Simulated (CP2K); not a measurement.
# GeF2 (SMILES [F][Ge][F]) at MP2/def2-TZVPP

Aim: the energy change on altering one bond length of GeF2 at MP2/def2-TZVPP, from 2 runs. 

The results are computed with CP2K 2026.2.

5 further runs of the same task are left out: 5 that didn't finish.

**Experimental background.**

Gas-phase and matrix data for the germanium difluoride molecule, GeF₂

All values here are compiled in reference works and describe the single GeF₂ molecule, not the solid difluoride. The structure is the best established part. Microwave spectroscopy of the gas gives an equilibrium Ge–F bond length of 1.7321 Å [3] and an equilibrium F–Ge–F angle of 97.17° [3] or 97.15° [4]. Being equilibrium parameters, they can be set directly beside a computed energy minimum. The electric dipole moment of the gas-phase molecule is 2.61 D [2].

The electronic origin T₀₀ of the lowest-lying ³B₁ state, measured from the ¹A₁ ground state by electronic spectroscopy of the gas, is 30582.7 cm⁻¹ [5]. It connects the vibrational ground levels of the two states and is neither a vertical excitation energy nor a difference between potential minima.

For the molecule held in a matrix, two sets of stretching wavenumbers are compiled. One places the symmetric stretch ν₁ at 692 cm⁻¹ and the antisymmetric stretch ν₃ at 663 cm⁻¹ [6]; the other has 685 and 655 cm⁻¹ [7]. The sets differ by 7 to 8 cm⁻¹, but in both the symmetric stretch is the higher of the two. The bend ν₂ is given as 263 cm⁻¹ [7], a value that may come from gas-phase work rather than from a matrix. Anharmonicity lowers the observed stretching fundamentals by roughly 1% relative to computed harmonic wavenumbers.

The enthalpy of formation of the gas from the elements at 298 K is −574 ± 20 kJ/mol [1]. An uncertainty of that size, about 0.2 eV per molecule, allows only a coarse check on computed energies.

Sources

[1] a printed reference work, on enthalpies of formation of free radicals
[2] a printed reference work, on electric dipole moments of small molecules
[3] a printed reference work, on gas-phase molecular structures, bond lengths and angles
[4] a printed reference work, on gas-phase structures of small inorganic molecules
[5] a printed reference work, on spectroscopy of triatomic heavy carbene analogs
[6] a printed reference work, on vibrational frequencies of triatomic metal halide molecules
[7] a printed reference work, on vibrational frequencies of triatomic metal halides

The runs below aren't set against these values.

**1. The system as given**

GeF2 has 3 atoms, charge 0, and is taken as a singlet. As SMILES, `[F][Ge][F]`. Geometry: relaxed at PBE0-D4/def2-TZVP.

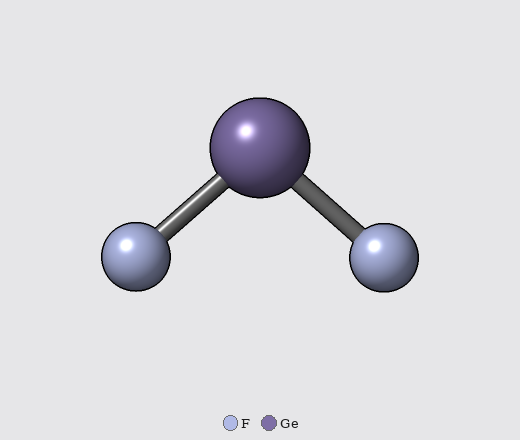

The structure, seen from a chosen angle (fluorine light blue, germanium purple).

**2. The energy at MP2/def2-TZVPP**

Contents of gas.inp:

```
&GLOBAL
   PROJECT gas
   RUN_TYPE ENERGY
   PRINT_LEVEL MEDIUM
&END GLOBAL
&FORCE_EVAL
   METHOD QS
   &DFT
      BASIS_SET_FILE_NAME ./def2_tzvpp.basis
      POTENTIAL_FILE_NAME POTENTIAL
      CHARGE 0
      MULTIPLICITY 1
      &QS
         METHOD GAPW
         EPS_DEFAULT 1.0E-10
      &END QS
      &MGRID
         CUTOFF 280
         REL_CUTOFF 50
         NGRIDS 4
      &END MGRID
      &POISSON
         PERIODIC NONE
         POISSON_SOLVER MULTIPOLE
      &END POISSON
      &SCF
         SCF_GUESS ATOMIC
         EPS_SCF 1.0E-06
         MAX_SCF 40
         &OT ON
            MINIMIZER CG
            PRECONDITIONER FULL_SINGLE_INVERSE
            LINESEARCH 3PNT
         &END OT
         &OUTER_SCF
            EPS_SCF 1.0E-06
            MAX_SCF 10
         &END OUTER_SCF
      &END SCF
      &XC
         &XC_FUNCTIONAL NONE
         &END XC_FUNCTIONAL
         &HF
            FRACTION 1
            &SCREENING
               EPS_SCHWARZ 1.0E-10
               SCREEN_ON_INITIAL_P F
            &END SCREENING
            &INTERACTION_POTENTIAL
               POTENTIAL_TYPE COULOMB
            &END INTERACTION_POTENTIAL
            &MEMORY
               MAX_MEMORY 1050
            &END MEMORY
         &END HF
         &WF_CORRELATION
            &MP2
               METHOD DIRECT_CANONICAL
            &END MP2
            MEMORY 900
         &END WF_CORRELATION
      &END XC
      &PRINT
         &MOMENTS
            PERIODIC F
            REFERENCE COM
            MAX_MOMENT 1
         &END MOMENTS
         &MO_CUBES
            NLUMO 3
            NHOMO -1
            WRITE_CUBE F
         &END MO_CUBES
         &LOWDIN ON
         &END LOWDIN
         &HIRSHFELD OFF
         &END HIRSHFELD
      &END PRINT
   &END DFT
   &SUBSYS
      &CELL
         ABC [angstrom] 8.3 9.4 7.8
         PERIODIC NONE
      &END CELL
      &COORD
         SCALED T
         F    0.42087952   0.37053723   0.44758333
         Ge   0.57912048   0.45634574   0.55241667
         F    0.50563855   0.62946277   0.53240385
      &END COORD
      &KIND F
         BASIS_SET def2-TZVPP
         POTENTIAL ALL
         LEBEDEV_GRID 194
         RADIAL_GRID 100
      &END KIND
      &KIND Ge
         BASIS_SET def2-TZVPP
         POTENTIAL ALL
         LEBEDEV_GRID 194
         RADIAL_GRID 100
      &END KIND
   &END SUBSYS
&END FORCE_EVAL
```

Launch:

```bash
$ OMP_NUM_THREADS=1 cp2k.psmp gas.inp > gas.out
```

The program printed:

```text
CP2K| version string:                                       CP2K version 2026.2
 CP2K| Input file name                                                   gas.inp

 GLOBAL| Basis set file name                                  ./def2_tzvpp.basis
 GLOBAL| Potential file name                                           POTENTIAL
 GLOBAL| Coordinate file name                                      __STD_INPUT__
 GLOBAL| Method name                                                        CP2K
 GLOBAL| Project name                                                        gas
 GLOBAL| Run type                                                         ENERGY
 GLOBAL| FFT library                                                       FFTW3
 GLOBAL| Diagonalization library                                       ScaLAPACK
 GLOBAL| Global print level                                               MEDIUM
 GLOBAL| Total number of message passing processes                             1
 GLOBAL| Number of threads for this process                                    1
 GLOBAL| CPU model name                                                  UNKNOWN

 CELL| Volume [angstrom^3]:                                           608.556000
 CELL| Vector a [angstrom]:       8.300     0.000     0.000   |a| =     8.300000
 CELL| Vector b [angstrom]:       0.000     9.400     0.000   |b| =     9.400000
 CELL| Vector c [angstrom]:       0.000     0.000     7.800   |c| =     7.800000
 CELL| Angle (b,c), alpha [degree]:                                    90.000000
 CELL| Angle (a,c), beta  [degree]:                                    90.000000
 CELL| Angle (a,b), gamma [degree]:                                    90.000000
 CELL| Numerically orthorhombic:                                             YES
 CELL| Periodicity                                                          NONE

 GENERATE|  Preliminary Number of Bonds generated:                             0
 GENERATE|  Achieved consistency in connectivity generation.

 PW_GRID| Information for grid number                                          1
 PW_GRID| Cutoff [a.u.]                                                     36.0
 PW_GRID| spherical cutoff:                                                   NO
 PW_GRID|   Bounds   1              0      49                Points:          50
 PW_GRID|   Bounds   2              0      49                Points:          50
 PW_GRID|   Bounds   3              0      49                Points:          50
 PW_GRID| Volume element (a.u.^3)  0.3285E-01     Volume (a.u.^3)      4106.7395
 PW_GRID| Grid span                                                    HALFSPACE

 DFT| Spin restricted Kohn-Sham (RKS) calculation                            RKS
 DFT| Multiplicity                                                             1
 DFT| Number of spin states                                                    1
 DFT| Charge                                                                   0
 DFT| Self-interaction correction (SIC)                                       NO
 DFT| Cutoffs: density                                              1.000000E-10
 DFT|          gradient                                             1.000000E-10
 DFT|          tau                                                  1.000000E-10
 DFT|          cutoff_smoothing_range                               0.000000E+00
 DFT| XC density smoothing                                                  NONE
 DFT| XC derivatives                                                          PW

 FUNCTIONAL| NO EXCHANGE-CORRELATION FUNCTIONAL USED.

[... 198 lines left out ...]
 POWELL| Error in trust region
 POWELL| Error in trust region
[... 44 lines left out ...]
  Decoupling Energy:                                               0.0020238121
[... 53 lines left out ...]
  Decoupling Energy:                                               0.0014495416
[... 53 lines left out ...]
  Decoupling Energy:                                               0.0014283253
[... 53 lines left out ...]
  Decoupling Energy:                                               0.0017773638
[... 75 lines left out ...]
  Decoupling Energy:                                               0.0019543958
[... 53 lines left out ...]
  Decoupling Energy:                                               0.0018463598
[... 53 lines left out ...]
  Decoupling Energy:                                               0.0014718644
[... 53 lines left out ...]
  Decoupling Energy:                                               0.0013332713
[... 53 lines left out ...]
  Decoupling Energy:                                               0.0015008228
[... 75 lines left out ...]
  Decoupling Energy:                                               0.0013534174
[... 53 lines left out ...]
  Decoupling Energy:                                               0.0013740025
[... 53 lines left out ...]
  Decoupling Energy:                                               0.0014705426
[... 53 lines left out ...]
  Decoupling Energy:                                               0.0015337780
[... 65 lines left out ...]
  outer SCF iter =    3 RMS gradient =   0.16E-01 energy =      -2274.4124847754
[... 63 lines left out ...]
  Decoupling Energy:                                               0.0015912366
[... 53 lines left out ...]
  Decoupling Energy:                                               0.0016120788
[... 54 lines left out ...]
  Decoupling Energy:                                               0.0016337677
[... 53 lines left out ...]
  Decoupling Energy:                                               0.0016336237
[... 64 lines left out ...]
  Hartree energy:                                              78.03111402793337
[... 64 lines left out ...]
  Decoupling Energy:                                               0.0016335790
[... 53 lines left out ...]
  Decoupling Energy:                                               0.0016336554
[... 53 lines left out ...]
  Decoupling Energy:                                               0.0016337121
[... 53 lines left out ...]
  Decoupling Energy:                                               0.0016337209
[... 75 lines left out ...]
  Decoupling Energy:                                               0.0016337153
[... 53 lines left out ...]
  Decoupling Energy:                                               0.0016337094
[... 53 lines left out ...]
  Decoupling Energy:                                               0.0016337036
[... 53 lines left out ...]
  Decoupling Energy:                                               0.0016336895
[... 53 lines left out ...]
  Decoupling Energy:                                               0.0016336889
[... 75 lines left out ...]
  Decoupling Energy:                                               0.0016336889
[... 53 lines left out ...]
  Decoupling Energy:                                               0.0016336889
[... 53 lines left out ...]
  Decoupling Energy:                                               0.0016336889
[... 53 lines left out ...]
  Decoupling Energy:                                               0.0016336889
[... 65 lines left out ...]
  Total energy:                                             -2274.41736120049472
[... 73 lines left out ...]
  Total energy:                                             -2274.41736120050973
[... 1 line left out ...]
  outer SCF iter =   10 RMS gradient =   0.10E-05 energy =      -2274.4173612005
  outer SCF loop converged in  10 iterations or 1081 steps

 !-----------------------------------------------------------------------------!
                     Mulliken Population Analysis

 #  Atom  Element  Kind  Atomic population                           Net charge
       1     F        1          9.470776                             -0.470776
       2     Ge       2         31.058038                              0.941962
       3     F        1          9.471185                             -0.471185
 # Total charge                             50.000000                  0.000000

 !-----------------------------------------------------------------------------!

 LOWDIN POPULATION ANALYSIS

 #  Atom  Element  Kind  Atomic population                           Net charge
       1     F        1          9.244203                             -0.244203
       2     Ge       2         31.511071                              0.488929
       3     F        1          9.244726                             -0.244726
 # Total charge                             50.000000                 -0.000000

 ELECTRIC/MAGNETIC MOMENTS
  Reference Point [Bohr]              8.45923337      8.37258181      7.82654719
  Charges
    Electronic=    -50.00000000    Core=    50.00000000    Total=    -0.00000000
  Dipoles are based on the traditional operator.
  Dipole moment [Debye]
    X=  0.2241378E+01 Y= -0.9783054E+00 Z=  0.1131749E+01  Total=      2.6947570

  Eigenvalues of the occupied subspace spin            1
 ---------------------------------------------
    -405.29985237    -52.20308651    -46.29085296    -46.28945480
     -46.28879108    -26.26667570    -26.26640749     -7.24876252
      -5.22453412     -5.22016588     -5.21751813     -1.70974471
      -1.70633897     -1.69834561     -1.69442739     -1.68968035
      -1.55326631     -1.52557847     -0.75493393     -0.66367634
      -0.64972545     -0.63981966     -0.61708553     -0.60751798
      -0.42969345
 Fermi Energy [eV] :  -11.692553

  Using OT eigensolver for additional unoccupied orbitals spin            1
  Lowest Eigenvalues of the unoccupied subspace spin            1
 -----------------------------------------------------
 OT| Eigensolver reached convergence in 53 iterations
       0.01905548      0.11551333      0.15139095

 HOMO - LUMO gap [eV] :   12.211079

 MP2 section
 -----------

  Used number of processes per group:                                          1
  Maximum allowed memory usage per MPI process:                       900.00 MiB
  Available memory per MPI process for MP2:                           548.00 MiB

  Canonical Direct Methods:
  Maximum used batch size:                                                    25
  Number of integral recomputations:                                           1

  Total MP2 Time=                                                       7.111084
  MP2 Coulomb Energy =                                         -0.65866725043289
  MP2 Exchange Energy =                                         0.40182488501862
  MP2 Energy SO component (singlet) =                          -0.65866725043289
  MP2 Energy SS component (triplet) =                          -0.25684236541427
  Scaling factor SO                 =                           1.00000000000000
  Scaling factor SS                 =                           1.00000000000000
  Second order perturbation energy  =                          -0.91550961584716

 ENERGY| Total FORCE_EVAL ( QS ) energy [hartree]          -2275.332870816356717

 MEMORY| Estimated peak process memory [MiB]                                 548

 -------------------------------------------------------------------------------
 ----                             MULTIGRID INFO                            ----
 -------------------------------------------------------------------------------
 count for grid        1:          13103          cutoff [a.u.]          140.00
 count for grid        2:            818          cutoff [a.u.]           46.67
 count for grid        3:            381          cutoff [a.u.]           15.56
 count for grid        4:             32          cutoff [a.u.]            5.19
 total gridlevel count  :          14334

 -------------------------------------------------------------------------------
 -                                                                             -
 -                                T I M I N G                                  -
 -                                                                             -
 -------------------------------------------------------------------------------
 SUBROUTINE                       CALLS  ASD         SELF TIME        TOTAL TIME
                                MAXIMUM       AVERAGE  MAXIMUM  AVERAGE  MAXIMUM
 CP2K                                 1  1.0    0.019    0.019  552.456  552.456
 qs_energies                          1  2.0    0.000    0.000  552.179  552.179
 scf_env_do_scf                       1  3.0    0.002    0.002  544.687  544.687
 scf_env_do_scf_inner_loop         1081  4.0    0.086    0.086  530.573  530.573
 qs_ks_update_qs_env               1091  5.0    0.008    0.008  468.445  468.445
 rebuild_ks_matrix                 1081  6.0    0.003    0.003  468.381  468.381
 qs_ks_build_kohn_sham_matrix      1081  7.0    0.147    0.147  468.378  468.378
 hfx_ks_matrix                     1081  8.0    0.014    0.014  338.789  338.789
 integrate_four_center             1081  9.0    0.185    0.185  338.700  338.700
 integrate_four_center_main        1081 10.0    0.119    0.119  334.661  334.661
 integrate_four_center_bin         1081 11.0  334.543  334.543  334.543  334.543
 fft_wrap_pw1pw2                   8326  8.8    0.109    0.109   87.240   87.240
 fft_wrap_pw1pw2_140               3979  9.9    0.570    0.570   81.586   81.586
 qs_rho_update_rho_low             1082  5.0    0.014    0.014   71.828   71.828
 calculate_rho_elec                1082  6.0    2.368    2.368   70.718   70.718
 -------------------------------------------------------------------------------

 -------------------------------------------------------------------------------
```

Run time: 9.2 min. Hardware: 1 thread of Arm Neoverse V1, shared host; peak memory 0.53 GiB.

(Continued in part 2 of 2.)
